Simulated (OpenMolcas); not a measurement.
# SiH3 (silyl radical): a chain of runs

We compute a series of 9 runs (ROHF/3-21G, CASSCF(7,7)/3-21G, CASPT2(7,7)/3-21G, CASPT2[IPEA 0](7,7)/3-21G, SC-NEVPT2(7,7)/3-21G, PC-NEVPT2(7,7)/3-21G, MC-PDFT[tPBE](7,7)/3-21G, MRCI(7,7)/3-21G, and more) of SiH3 (silyl radical). 

Program for the calculation: OpenMolcas 26.06.

**Experimental background.**

The silyl radical is a pyramid of $C_{3v}$ symmetry with three Si–H bonds and an unpaired electron in a silicon orbital of mixed 3s and 3p character; the values below are compiled ones from reference works. The 3p part of that orbital appears in ESR of the radical isolated in krypton, where the $^{29}\mathrm{Si}$ anisotropic coupling constant $B$ has a magnitude of $24$ G [5]. The isotropic $^{1}\mathrm{H}$ coupling of the matrix-trapped radical is $8.1$ G [6]. In krypton the radical rotates, and the observed $g_\perp = 2.005$ and $g_\parallel = 2.007$ [5] are motional averages, not the principal values of a fixed molecule.

The pyramid inverts through a planar form, and its umbrella mode $\nu_2$ ($A_1$) lies at $727.9\ \mathrm{cm^{-1}}$ in the gas [4]. This is an anharmonic interval in a double-well potential, so a harmonic frequency computed at the pyramidal minimum should lie above it.

For the energy of the bonds, the enthalpy of formation of the gas at $298$ K is given as $205.4 \pm 13$ kJ/mol [1] and as $200.4 \pm 2.5$ kJ/mol [2], which agree within their uncertainties. The $\mathrm{H_2Si{-}H}$ dissociation energy is listed as $268$ kJ/mol [3], which is low against the usual value of about $290$ kJ/mol and is doubtful as a benchmark. Adding an electron to the half-filled orbital releases $1.406$ eV, the electron affinity [3].

Sources

[1] a printed reference work, on heats of formation of free radicals
[2] a printed reference work, on enthalpies of formation of free radicals
[3] a printed reference work, on structure and properties of AH3 type molecules
[4] a printed reference work, on vibrational frequencies of pyramidal XH3 molecules
[5] a printed reference work, on ESR of matrix-isolated Group IV hydride radicals
[6] a printed reference work, on EPR hyperfine couplings of small inorganic radicals

This is context; the session makes no direct comparison.

## (1) The system as given

SiH3: 4 atoms, total charge 0, spin state doublet. SMILES: `[SiH3]`. The Si1–H4 distance was set to 1.858 Å, away from the relaxed value.

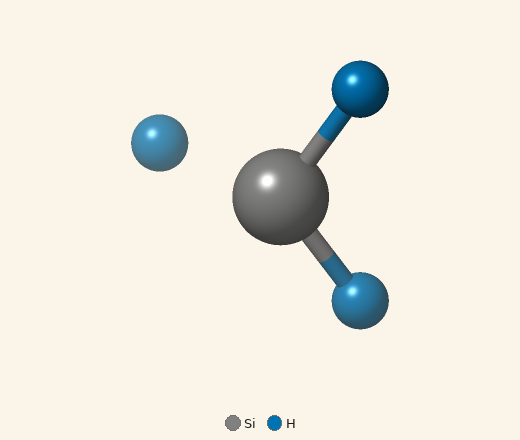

Viewed from a chosen angle; silicon grey, hydrogen blue.

## (2) A single-point energy at ROHF/3-21G (run 1)

step1.inp

```
&gateway
 baslib = $CurrDir
 coord
 4
 angstrom
 Si       0.524476      -0.224462       0.049986
 H        0.789846       0.467738       1.337916
 H        0.006656      -1.599212       0.274146
 H       -0.628890       0.763250      -1.019990
 basis = 3-21G
 group = NoSym

&seward

&scf
 uhf
 spin = 2
 prorbitals = 1 1

&rasscf
 fileorb = $Project.UnaOrb
 spin = 2
 nactel = 1 0 0
 inactive = 8
 ras2 = 1
 outorbitals = Canonical
 orblisting = Nothing
```

The basis set 3-21G is read from a file made from the Basis Set Exchange's data (not shown).

Launch:

```console
$ export MOLCAS_MEM=1860
$ pymolcas step1.inp > step1.log
```

Standard output, cut to the lines that bear on the results:

```text
--- Start Module: gateway ---
[...]
--- Stop Module: gateway /rc=_RC_ALL_IS_WELL_ ---
[...]
      Basis functions           19
[...]
--- Start Module: scf ---
[...]
       Convergence after  13 Iterations
[...]
::    Total SCF energy                               -289.0521953482
[...]
      Total spin, S                                     0.5033417234
[...]
--- Stop Module: scf /rc=_RC_ALL_IS_WELL_ ---
--- Start Module: rasscf ---
[...]
      Number of active orbitals                  1
[...]
      Spin quantum number                      0.5
[...]
      Active orbitals                            1
[...]
      Number of CSFs                             1
[...]
      Number of root(s) required                 1
[...]
      Convergence after  7 iterations
[...]
      printout of CI-coefficients larger than  0.05 for root  1
      energy=    -289.051408
      conf/sym  1     Coeff  Weight
             1  u   1.00000 1.00000
      Natural orbitals and occupation numbers for root  1
      sym 1:   1.000000
      ************************************************************************************************************************
      *                                                    Final results                                                     *
[...]
::    RASSCF root number  1 Total energy:   -289.05140758
[...]
      Total electronic charge=   17.000000
      Total            charge=   -0.000000
[...]
      Dipole Moment (debye):
      Origin of the operator (angstrom)=    0.4788   -0.2145    0.0644
                   X=  6.0088E-01               Y= -3.5486E-01               Z=  2.4707E-01           Total=  7.4029E-01
      Quadrupole Moment (debye*angstrom):
[...]
--- Stop Module: rasscf /rc=_RC_ALL_IS_WELL_ ---
[...]
```

Run time: 2.6 s. Hardware: 1 thread of Arm Neoverse V1, shared host; peak memory 0.37 GiB.

## (3) The energy at CASSCF(7,7)/3-21G (run 2)

step2.input

```
* H3Si CASSCF

&GATEWAY
  BasLib
  $CurrDir
  Coord
  4
  angstrom
  Si       0.524476      -0.224462       0.049986
  H        0.789846       0.467738       1.337916
  H        0.006656      -1.599212       0.274146
  H       -0.628890       0.763250      -1.019990
  Basis
  3-21G
  Group
  NoSym

&SEWARD

&RASSCF
  FileOrb
  $CurrDir/step1.RasOrb
  Spin
  2
  Nactel
  7 0 0
  Inactive
  5
  Ras2
  7
  OrbListing
  Nothing
  OrbAppear
  Compact
```

The basis set 3-21G is read from a file made from the Basis Set Exchange's data (not shown).

Launch:

```console
$ export MOLCAS_MEM=1860
$ pymolcas step2.input > step2.log
```

Standard output, cut to the lines that bear on the results:

```text
--- Start Module: gateway ---
[...]
--- Stop Module: gateway /rc=_RC_ALL_IS_WELL_ ---
--- Start Module: seward ---
[...]
      Basis functions           19
--- Stop Module: seward /rc=_RC_ALL_IS_WELL_ ---
--- Start Module: rasscf ---
[...]
      Number of active orbitals                  7
[...]
      Spin quantum number                      0.5
[...]
      Active orbitals                            7
[...]
      Number of CSFs                           784
[...]
      Number of root(s) required                 1
[...]
      Convergence after 11 iterations
[...]
      printout of CI-coefficients larger than  0.05 for root  1
      energy=    -289.109083
      conf/sym  1111111     Coeff  Weight
             1  222u000   0.97010 0.94109
            17  2202u00   0.05242 0.00275
            80  220u200   0.14804 0.02192
           110  202u020   0.06154 0.00379
           115  202u002   0.05829 0.00340
           123  ud2u0ud  -0.06225 0.00388
      Natural orbitals and occupation numbers for root  1
      sym 1:   1.980554   1.968249   1.938107   1.001112   0.061140   0.023159   0.027679
      ************************************************************************************************************************
      *                                                    Final results                                                     *
[...]
::    RASSCF root number  1 Total energy:   -289.10908344
[...]
      Total electronic charge=   17.000000
      Total            charge=   -0.000000
[...]
      Dipole Moment (debye):
      Origin of the operator (angstrom)=    0.4788   -0.2145    0.0644
                   X=  4.1451E-01               Y= -2.6167E-01               Z=  2.0323E-01           Total=  5.3065E-01
      Quadrupole Moment (debye*angstrom):
[...]
--- Stop Module: rasscf /rc=_RC_ALL_IS_WELL_ ---
[...]
```

Run time: 2.1 s. Hardware: 1 thread of Arm Neoverse V1, shared host; peak memory 0.37 GiB.

Run 3 isn't shown in full; the table further down has it.

## (4) The energy at CASPT2[IPEA 0](7,7)/3-21G (run 4)

step4.input

```
&GATEWAY
BasLib=$CurrDir
Coord
4
angstrom
Si       0.524476      -0.224462       0.049986
H        0.789846       0.467738       1.337916
H        0.006656      -1.599212       0.274146
H       -0.628890       0.763250      -1.019990
Basis=3-21G
Group=NoSym
&SEWARD
&RASSCF
FileOrb=$CurrDir/step2.RasOrb
Spin=2
Nactel=7 0 0
Inactive=5
Ras2=7
OrbListing=Nothing
OrbAppear=Compact
&CASPT2
IPEA=0
Imaginary=0.1
Frozen=5
```

The basis set 3-21G is read from a file made from the Basis Set Exchange's data (not shown).

Launch:

```console
$ export MOLCAS_MEM=1860
$ pymolcas step4.input > step4.log
```

Standard output, cut to the lines that bear on the results:

```text
--- Start Module: gateway ---
[...]
--- Stop Module: gateway /rc=_RC_ALL_IS_WELL_ ---
[...]
      Basis functions           19
[...]
--- Start Module: rasscf ---
[...]
      Number of active orbitals                  7
[...]
      Spin quantum number                      0.5
[...]
      Active orbitals                            7
[...]
      Number of CSFs                           784
[...]
      Number of root(s) required                 1
[...]
      Convergence after  5 iterations
[...]
      printout of CI-coefficients larger than  0.05 for root  1
      energy=    -289.109083
      conf/sym  1111111     Coeff  Weight
             1  222u000   0.97010 0.94110
            17  2202u00   0.05242 0.00275
            80  220u200   0.14802 0.02191
           110  202u020   0.06153 0.00379
           115  202u002   0.05828 0.00340
           123  ud2u0ud  -0.06225 0.00388
      Natural orbitals and occupation numbers for root  1
      sym 1:   1.980554   1.968252   1.938120   1.001113   0.061128   0.023156   0.027676
      ************************************************************************************************************************
      *                                                    Final results                                                     *
[...]
::    RASSCF root number  1 Total energy:   -289.10908344
[...]
      Total electronic charge=   17.000000
      Total            charge=   -0.000000
[...]
      Dipole Moment (debye):
      Origin of the operator (angstrom)=    0.4788   -0.2145    0.0644
                   X=  4.1459E-01               Y= -2.6179E-01               Z=  2.0340E-01           Total=  5.3083E-01
      Quadrupole Moment (debye*angstrom):
[...]
--- Stop Module: rasscf /rc=_RC_ALL_IS_WELL_ ---
--- Start Module: caspt2 ---
[...]
 ###    WARNING: User changed nr of frozen orbitals.                         ###
 ###############################################################################
[...]
      E2 (Variational):          -0.0168327763
      Total energy:            -289.1259162121
[...]
      Reference weight:           0.99112
[...]
::    CASPT2 Root  1     Total energy:   -289.12591621
[...]
--- Stop Module: caspt2 /rc=_RC_ALL_IS_WELL_ ---
[...]
```

It took 2.1 s on 1 thread of Arm Neoverse V1, shared host; peak memory 0.37 GiB.

Runs 5 to 8 aren't shown in full; the table further down has their settings and results.

## (5) The energy at MRACPF(7,7)/3-21G (run 9)

step9.input

```
* H3Si MR-ACPF
&GATEWAY
BasLib=$CurrDir
Coord
4
angstrom
Si       0.524476      -0.224462       0.049986
H        0.789846       0.467738       1.337916
H        0.006656      -1.599212       0.274146
H       -0.628890       0.763250      -1.019990
Basis=3-21G
Group=NoSym
&SEWARD
&RASSCF
FileOrb=$CurrDir/step2.RasOrb
Spin=2
Nactel=7 0 0
Inactive=5
Ras2=7
OrbListing=Nothing
OrbAppear=Compact
&MOTRA
LumOrb
Frozen=5
&GUGA
Electrons=7
Spin=2
Inactive=0
Active=7
CIAll=1
&MRCI
ACPF
```

The basis set 3-21G is read from a file made from the Basis Set Exchange's data (not shown).

Launch:

```console
$ export MOLCAS_MEM=1860
$ pymolcas step9.input > step9.log
```

Standard output, cut to the lines that bear on the results:

```text
--- Start Module: gateway ---
[...]
--- Stop Module: gateway /rc=_RC_ALL_IS_WELL_ ---
[...]
      Basis functions           19
[...]
      Number of active orbitals                  7
[...]
      Spin quantum number                      0.5
[...]
      Active orbitals                            7
[...]
      Number of CSFs                           784
[...]
      Number of root(s) required                 1
[...]
      Convergence after  5 iterations
[...]
      printout of CI-coefficients larger than  0.05 for root  1
      energy=    -289.109083
      conf/sym  1111111     Coeff  Weight
             1  222u000   0.97010 0.94110
            17  2202u00   0.05242 0.00275
            80  220u200   0.14802 0.02191
           110  202u020   0.06153 0.00379
           115  202u002   0.05828 0.00340
           123  ud2u0ud  -0.06225 0.00388
      Natural orbitals and occupation numbers for root  1
      sym 1:   1.980554   1.968252   1.938120   1.001113   0.061128   0.023156   0.027676
      ************************************************************************************************************************
      *                                                    Final results                                                     *
[...]
::    RASSCF root number  1 Total energy:   -289.10908344
[...]
      Dipole Moment (debye):
      Origin of the operator (angstrom)=    0.4788   -0.2145    0.0644
                   X=  4.1459E-01               Y= -2.6179E-01               Z=  2.0340E-01           Total=  5.3083E-01
      Quadrupole Moment (debye*angstrom):
[...]
      *** WARNING: Default frozen orbitals is overwritten by user input.
      *** Default values:   2
[...]
--- Start Module: guga ---
[...]
--- Stop Module: guga /rc=_RC_ALL_IS_WELL_ ---
--- Start Module: mrci ---
[...]
       USE THE DEFAULT ACPF G-VALUE GFAC=  0.28571428571428570
[...]
      Total electronic charge=   17.000000
      Total            charge=    0.000000
[...]
  ACPF State   1     Total energy:   -289.13000892
[...]
--- Stop Module: mrci /rc=_RC_ALL_IS_WELL_ ---
[...]
```

It took 5.7 s on 1 thread of Arm Neoverse V1, shared host; peak memory 0.37 GiB.

## (6) Overview of the runs

```
run                      level   active rule  inactive  energy (Eh)  dipole moment (D) of the reference  wall time
  1                 ROHF/3-21G             –         –  -289.051408                                0.74      2.6 s
  2          CASSCF(7,7)/3-21G  full valence         5  -289.109083                                0.53      2.1 s
  3          CASPT2(7,7)/3-21G  full valence         5  -289.125290                                0.53      2.1 s
  4  CASPT2[IPEA 0](7,7)/3-21G  full valence         5  -289.125916                                0.53      2.1 s
  5       SC-NEVPT2(7,7)/3-21G  full valence         5  -289.124162                                0.53      2.3 s
  6       PC-NEVPT2(7,7)/3-21G  full valence         5  -289.124421                                0.53      2.3 s
  7   MC-PDFT[tPBE](7,7)/3-21G  full valence         5  -289.486663                                0.53      2.2 s
  8            MRCI(7,7)/3-21G  full valence         5  -289.129804                                0.53        6 s
  9          MRACPF(7,7)/3-21G  full valence         5  -289.130009                                0.53      5.7 s
```

## (7) Summary of results

| quantity | value |
| --- | --- |
| run 9, MRACPF(7,7)/3-21G: total energy | -289.13001 Eh |
| run 9, MRACPF(7,7)/3-21G: dipole moment (CASSCF density) | 0.53 D |

What this shows: Below the ROHF energy at the same shape and in the same basis (3-21G): CASSCF(7,7) -57.7 mEh; CASPT2(7,7) -73.9 mEh; CASPT2[IPEA 0](7,7) -74.5 mEh; SC-NEVPT2(7,7) -72.8 mEh; PC-NEVPT2(7,7) -73.0 mEh; MRCI(7,7) -78.4 mEh. Active-space methods hold only the correlation inside their space unless a perturbation or CI step follows. All runs together took 28 s, the longest 6 s.
